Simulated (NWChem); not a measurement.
# NaLi (lithium sodium), run twice

Wanted: a geometry optimisation of NaLi (lithium sodium), TPSS-D3(0)/6-311++G(3df,3pd).

Program for the calculation: NWChem 7.3.0.

**What is known from experiment.**

LiNa, the free gas-phase molecule: measured properties

Q: How long is the bond?
A: A compiled Li–Na distance is 2.885 Å [7]. Another reference work gives rₑ = 2.81 Å for the X ¹Σ⁺ ground state [6], an old value that is too short beside the usual 2.89 Å. Its rotational constant, Bₑ = 0.396 cm⁻¹ [6], corresponds to the same short bond and is likewise doubtful; the usual value is near 0.376 cm⁻¹.

Q: What is the vibrational frequency?
A: The compiled spectroscopic ωₑ of the ground state is 257.0 cm⁻¹ [6]. This is already a harmonic constant, so it can be set beside a calculated harmonic frequency without an anharmonic correction.

Q: How strongly is the molecule bound?
A: Compiled energies for dissociation are 0.91 eV [2][3] and 86.6 ± 6.3 kJ/mol [4], which agree within the stated uncertainty. The 0.91 eV figure is an older one, slightly above the modern zero-kelvin value. Zero-point energy puts a zero-kelvin dissociation energy about 0.016 eV below the calculated well depth; at room temperature, to which the value in [2] refers, thermal terms of about 0.03 eV act the other way.

Q: What energy is needed to ionise it?
A: The compiled first ionisation energy is 5.05 ± 0.04 eV [1].

Q: What are its electric properties?
A: The compiled dipole moment is 0.463 D [5]. The average ground-state polarizability is 40 × 10⁻²⁴ cm³ [8], an old value better suited to a general check than to a fine test.

Sources

[1] a printed reference work, on gas-phase ionization energies and ion heats of formation
[2] a printed reference work, on covalent bonding in s-state diatomic molecules
[3] a printed reference work, on covalent bonding in simple diatomic molecules
[4] a printed reference work, on dissociation energies of small intermetallic molecules
[5] a printed reference work, on electric dipole moments of small molecules
[6] a printed reference work, on spectroscopic constants of diatomic molecules
[7] a printed reference work, on bond lengths in diatomic and molecular halides and metals
[8] a printed reference work, on average electric dipole polarizabilities of molecules

The runs below aren't set against these values.

**1. The molecule**

NaLi: 2 atoms, total charge 0, spin state singlet. SMILES: `[Li][Na]`. Geometry: the measured bond length. The run starts from this shape.

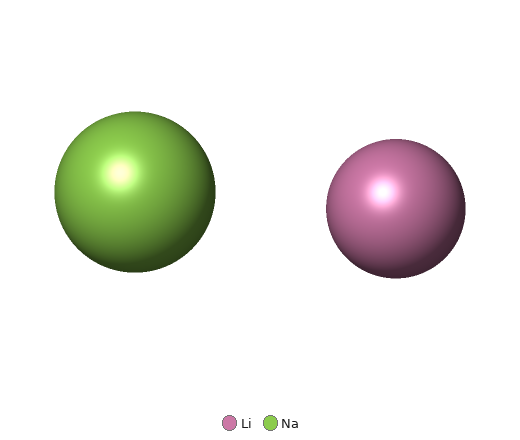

Viewed from a chosen angle; lithium pink, sodium green.

**2. Try one**

mymol.nw

```
echo
start mymol
title "LiNa optimise"
memory stack 880 mb heap 220 mb global 1100 mb

geometry units au
 Li   0.00000000   0.00000000   0.00000000
 Na   0.00000000   0.00000000   5.31013041
end

basis spherical bse
 * library "6-311++G(3df,3pd)"
end

dft
 functional xtpss03 ctpss03
 mult 1
 disp vdw 3
 grid coarse
 convergence energy 1e-06
 maxiter 100
 mulliken
 print low
end

driver
 maxiter 30
end

task dft optimize
```

Started as:

```sh
$ nwchem mymol.nw > mymol.out
```

The log of the run:

```text
============================== echo of input deck ==============================
echo
start mymol
title "LiNa optimise"
memory stack 880 mb heap 220 mb global 1100 mb

geometry units au
 Li   0.00000000   0.00000000   0.00000000
 Na   0.00000000   0.00000000   5.31013041
end

basis spherical bse
 * library "6-311++G(3df,3pd)"
end

dft
 functional xtpss03 ctpss03
 mult 1
 disp vdw 3
 grid coarse
 convergence energy 1e-06
 maxiter 100
 mulliken
 print low
end

driver
 maxiter 30
end

task dft optimize
================================================================================

             Northwest Computational Chemistry Package (NWChem) 7.3.0
             --------------------------------------------------------

           Job information
           ---------------

    nwchem branch   = 7.3.0
    use scalapack   = T
    input           = mymol.nw
    prefix          = mymol.
    data base       = ./mymol.db
    status          = startup
    nproc           =        1

           Memory information
           ------------------

    heap     =     28835836 doubles =      220.0 Mbytes
    stack    =    115343361 doubles =      880.0 Mbytes
    global   =    144179200 doubles =     1100.0 Mbytes (distinct from heap & stack)
    total    =    288358397 doubles =     2200.0 Mbytes
    verify   = yes
    hardfail = no

           Directory information
           ---------------------

  0 permanent = .
  0 scratch   = .

                                NWChem Input Module
                                -------------------

                                   LiNa optimise
                                   -------------
 ORDER OF PRIMARY AXIS IS BEING SET TO 4
 C4V symmetry detected

          ------
          auto-z
          ------
  no constraints, skipping    0.0000000000000000
  no constraints, skipping    0.0000000000000000

                             Geometry "geometry" -> ""
                             -------------------------

 Output coordinates in a.u. (scale by  1.000000000 to convert to a.u.)

  No.       Tag          Charge          X              Y              Z
 ---- ---------------- ---------- -------------- -------------- --------------
    1 Li                   3.0000     0.00000000     0.00000000    -4.17224532
    2 Na                  11.0000     0.00000000     0.00000000     1.13788509

      Atomic Mass
      -----------

      Li                 7.016000
      Na                22.989800

 Effective nuclear repulsion energy (a.u.)       6.2145366407

            Nuclear Dipole moment (a.u.)
            ----------------------------
        X                 Y               Z
 ---------------- ---------------- ----------------
     0.0000000000     0.0000000000    -0.0000000000

      Symmetry information
      --------------------

 Group name             C4v
 Group number             18
 Group order               8
 No. of unique centers     2

      Symmetry unique atoms

     1    2

                                Z-matrix (autoz)
                                --------

 Units are Angstrom for bonds and degrees for angles

      Type          Name      I     J     K     L     M      Value
      ----------- --------  ----- ----- ----- ----- ----- ----------
    1 Stretch                  1     2                       2.81000

            XYZ format geometry
            -------------------
     2
 geometry
 Li                    0.00000000     0.00000000    -2.20785730
 Na                    0.00000000     0.00000000     0.60214290

 ==============================================================================
                                internuclear distances
 ------------------------------------------------------------------------------
       center one      |      center two      | atomic units |       a.u.
 ------------------------------------------------------------------------------
    2 Na               |   1 Li               |     5.31013  |     5.31013
 ------------------------------------------------------------------------------
                         number of included internuclear distances:          1
 ==============================================================================

 Summary of "ao basis" -> "" (spherical)
 ------------------------------------------------------------------------------
       Tag                 Description            Shells   Functions and Types
 ---------------- ------------------------------  ------  ---------------------
 *                     6-311++G(3df,3pd)              on all atoms

 ------------------------------------------------------------------------
 dft_input: unknown directive                   0
 ------------------------------------------------------------------------
 ------------------------------------------------------------------------
  current input line :
    16:  functional xtpss03 ctpss03
 ------------------------------------------------------------------------
 ------------------------------------------------------------------------
 There is an error in the input file
 ------------------------------------------------------------------------

0:dft_input: unknown directive:Received an Error in Communication
  Errorcode: -1
```

Run time: 0.56 s. Hardware: 1 thread of AMD EPYC 7B13 (Zen 3), shared host; peak memory 0.11 GiB.

**3. Reading the log**

The program broke off before the end.

The log says `dft_input: unknown directive                   0`. What is wrong: the input text is malformed or holds a word that the program doesn't know (`functional`).

**4. Try two**

mymol.nw

```
echo
start mymol
title "LiNa optimise"
memory 2200 mb

geometry units atomic
 Li  0.00000000  0.00000000  0.00000000
 Na  0.00000000  0.00000000  5.31013041
end

basis spherical bse
 * library "6-311++G(3df,3pd)"
end

dft
 xc xtpss03 ctpss03
 disp vdw 3
 grid coarse
 convergence energy 1e-06
 mulliken
 print low
end

driver
 maxiter 30
end

task dft optimize
```

Started as:

```sh
$ nwchem mymol.nw > mymol.out
```

The log of the run:

```text
[...]
 Group name             C4v
[...]
 d= 0,ls=0.0,diis     1   -169.7956442984 -1.76D+02  7.53D-03  1.47D-01     0.7
[...]
         Total DFT energy =     -169.802092058168
[...]
@    0    -169.80209206  0.0D+00  0.00420  0.00420  0.00000  0.00000      5.8
[...]
         Total DFT energy =     -169.802133204810
[...]
@    1    -169.80223631 -1.4D-04  0.00354  0.00354  0.01152  0.01996     11.2
[...]
@    2    -169.80270497 -4.7D-04  0.00017  0.00017  0.07545  0.13068     18.4
[...]
         Total DFT energy =     -169.802706198232
[...]
         Total DFT energy =   -169.802706198232
[...]
@    3    -169.80270620 -1.2D-06  0.00002  0.00002  0.00383  0.00663     22.2
[...]
 d= 0,ls=0.0,diis     2   -169.8027062301 -1.67D-08  5.20D-06  1.24D-08    23.1
         Total DFT energy =     -169.802706230134
      One electron energy =     -249.506122827366
           Coulomb energy =       90.133914597364
    Exchange-Corr. energy =      -16.295678772504
 Nuclear repulsion energy =        5.865307725499
    Dispersion correction =       -0.000126953126
[...]
      Total Density - Mulliken Population Analysis
     ---------------------------------------------
    Atom       Charge   Shell Charges
 -----------   ------   -------------------------------------------------------
    1 Li   3     2.94   1.20  0.78  0.01  0.60  0.02  0.24 -0.02  0.09  0.01 -0.00  0.00 -0.00 -0.00
    2 Na  11    11.06   0.70  1.28  1.16  0.83  0.60  0.49  2.33  3.51  0.17  0.07  0.01 -0.08 -0.01  0.00  0.00  0.01  0.00
[...]
         Total DFT energy =   -169.802706230134
                         DFT ENERGY GRADIENTS
    atom               coordinates                        gradient
                 x          y          z           x          y          z
   1 Li      0.000000   0.000000  -4.330332    0.000000   0.000000   0.000001
   2 Na      0.000000   0.000000   1.295972    0.000000   0.000000  -0.000001
[...]
@    4    -169.80270623 -3.2D-08  0.00000  0.00000  0.00047  0.00082     25.6
[...]
      Optimization converged
[...]
@    4    -169.80270623 -3.2D-08  0.00000  0.00000  0.00047  0.00082     25.6
[...]
```

Run time: 26 s. Hardware: 1 thread of AMD EPYC 7B13 (Zen 3), shared host; peak memory 0.12 GiB.

The path in brief:

| step | energy from the first frame kept (eV) |
| --- | --- |
| 0 | 0.0000 |
| 1 | -0.0039 |
| 2 | -0.0167 |
| 3 | -0.0167 |
| 4 | -0.0167 |

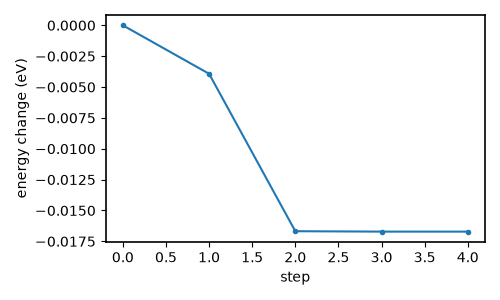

Energy along the run.

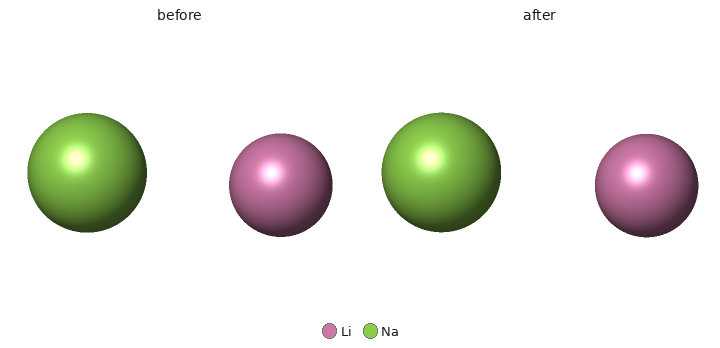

Before and after, at one scale.

After the run. Bond lengths: Li1–Na2 2.977 Å.

**5. Results**

At TPSS-D3(0)/6-311++G(3df,3pd):

| quantity | value |
| --- | --- |
| total energy at the end | -169.80271 Eh |
| bond length | 2.977 Å |
| dispersion energy | -0.33 kJ/mol |

In words: The optimisation took 5 steps and changed the energy by -0.017 eV.
